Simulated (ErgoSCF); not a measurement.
**SiCl2 (SMILES Cl[Si]Cl) at PBE/STO-2G**

Aim: the energy change on altering one bond length of SiCl2 at PBE/STO-2G, from 2 runs. 

The results are computed with ErgoSCF 3.8.

6 further runs of the same task are left out: 6 set aside as unsound or not needed.

**What is known from experiment.**

Dichlorosilylene is a bent triatomic molecule with a singlet ground state, ¹A₁. The properties below are for the gas and are quoted from reference works.

Spectroscopy gives a ground-state Si–Cl bond length r₀ of 2.068 Å and a Cl–Si–Cl angle of 101.5° [4]. The r₀ length includes zero-point motion and should exceed the equilibrium length of a static calculation by a few thousandths of an ångström. The symmetric stretch ν₁ lies at 521.6 cm⁻¹ and the bend ν₂ at 200.6 cm⁻¹ [4].

The origin T₀₀ of the transition from the ground state to the excited ¹B₁ state is at 30013.5 cm⁻¹ [4], about 3.7 eV. In the excited state the bond shortens to 2.032 Å and the angle opens to 123.4° [4]. Because the angle changes by 21.9°, a vertical excitation energy calculated at the ground-state geometry lies above T₀₀; the closer counterpart is the energy difference between the two relaxed states, corrected for their zero-point energies. Laser-induced fluorescence detects the molecule in silicon chloride or chlorine plasmas with excitation at 320 nm [5]. That photon energy is about 0.15 eV above the origin, so the wavelength does not mark the origin itself.

For the standard enthalpy of formation of the gas, one compilation lists −171 ± 3 kJ/mol from mass spectrometry, −167 kJ/mol from tensimetric work and −163 ± 2 kJ/mol from flow, static and equilibrium measurements [1]. Other compiled values are −169 ± 3 kJ/mol at 298 K [3] and −165.64 kJ/mol [2]. These values span 8 kJ/mol, and the stated error ranges of the two extremes do not overlap. They can expose a gross error in a calculated enthalpy but are not a fine test.

Sources

[1] a printed reference work, on structures and heats of formation of silylenes
[2] a printed reference work, on thermochemical and exergy tables of inorganic chemicals
[3] a printed reference work, on enthalpies of formation of free radicals
[4] a printed reference work, on spectroscopy of triatomic heavy carbene analogs
[5] a printed reference work, on laser-induced fluorescence detection of plasma species

This is context; the session makes no direct comparison.

## 1. Starting point

The species is SiCl2 (3 atoms), meant as a singlet with charge 0. SMILES: `Cl[Si]Cl`. The coordinates come from a GFN2-xTB relaxation.

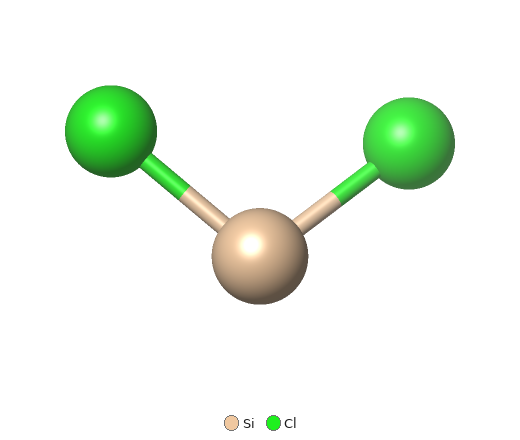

The structure, seen from a chosen angle (silicon light orange, chlorine green).

## 2. A single-point energy at PBE/STO-2G

job.ego

```
set_nthreads(1)
scf.convergence_threshold = 1e-06
scf.max_number_of_iterations = 150
scf.use_diagonalization = 1
XC.type = "LMG"
scf.output_mulliken_pop = 1
basis = "STO-2G"
tmpdir = "."
molecule_inline
Si 0.00971319 -0.01313360 -1.64281451
Cl 2.98884753 -0.03579141 0.83918958
Cl -2.99856072 0.04892501 0.80364383
EOF
run "PBE"
```

On the command line:

```bash
ergo < job.ego
```

The log of the run:

```text
[...]
INDF Weighted mixed functional:
[...]
INSC Energy   1 =      -1164.64387924562
[...]
INDE E_LUMO =         -0.05869452878
[...]
INSC Energy  21 =      -1163.35022686564  ( diff     -0.000000000002274 )
[...]
RESC CONVERGED after  21 iterations.
RESC FINAL ENERGY:      -1163.35022686564
[...]
INSC SCF: dipole_moment_x [atomic units] =      -0.00093073
INSC SCF: dipole_moment_y [atomic units] =       0.00155670
INSC SCF: dipole_moment_z [atomic units] =       0.19512227
[...]
```

Wall time 1.6 s (1 thread of Arm Neoverse V1, shared host).

## 3. The distorted shape, same level

input.ego

```
set_nthreads(1)
XC.type = "LMG"
basis = "STO-2G"
scf.max_number_of_iterations = 150
spin_polarization = 0
scf.convergence_threshold = 1e-06
scf.use_diagonalization = 1
tmpdir = "."
scf.output_mulliken_pop = 1
molecule_inline
Si     0.61141900    -0.02554721    -2.13214775
Cl     3.59055334    -0.04820502     0.34985634
Cl    -2.99856072     0.04892501     0.80364383
EOF
run "PBE"
```

On the command line:

```bash
ergo input.ego
```

The log of the run:

```text
[...]
INDF Weighted mixed functional:
[...]
INSC Energy   1 =      -1164.29828057597
[...]
INDE E_LUMO =         -0.07661279556
[...]
INSC Energy  30 =      -1163.32601519116  ( diff     -0.000000000011369 )
[...]
RESC CONVERGED after  30 iterations.
RESC FINAL ENERGY:      -1163.32601519116
[...]
INSC SCF: dipole_moment_x [atomic units] =       0.47416772
INSC SCF: dipole_moment_y [atomic units] =      -0.00726773
INSC SCF: dipole_moment_z [atomic units] =      -0.06783533
[...]
```

Run time: 2.1 s. Hardware: 1 thread of Arm Neoverse V1, shared host.

## 4. What came out

Level: PBE/STO-2G.

| quantity | value |
| --- | --- |
| first shape: total energy | -1163.35023 Eh |
| first shape: dipole moment | 0.50 D |
| distorted shape: total energy | -1163.32602 Eh |
| distorted shape: dipole moment | 1.22 D |
| energy change with the Si1–Cl3 bond stretched from 2.052 to 2.463 Å | 0.659 eV |

With the Si1–Cl3 bond stretched from 2.052 to 2.463 Å the energy rises by 0.66 eV (63.6 kJ/mol). The first shape isn't relaxed at this level, so the change isn't measured from a minimum. The minimal basis adds a large error of its own. Mulliken charges (first shape) run from -0.07 on Cl3 to +0.14 on Si1; they depend strongly on the basis.
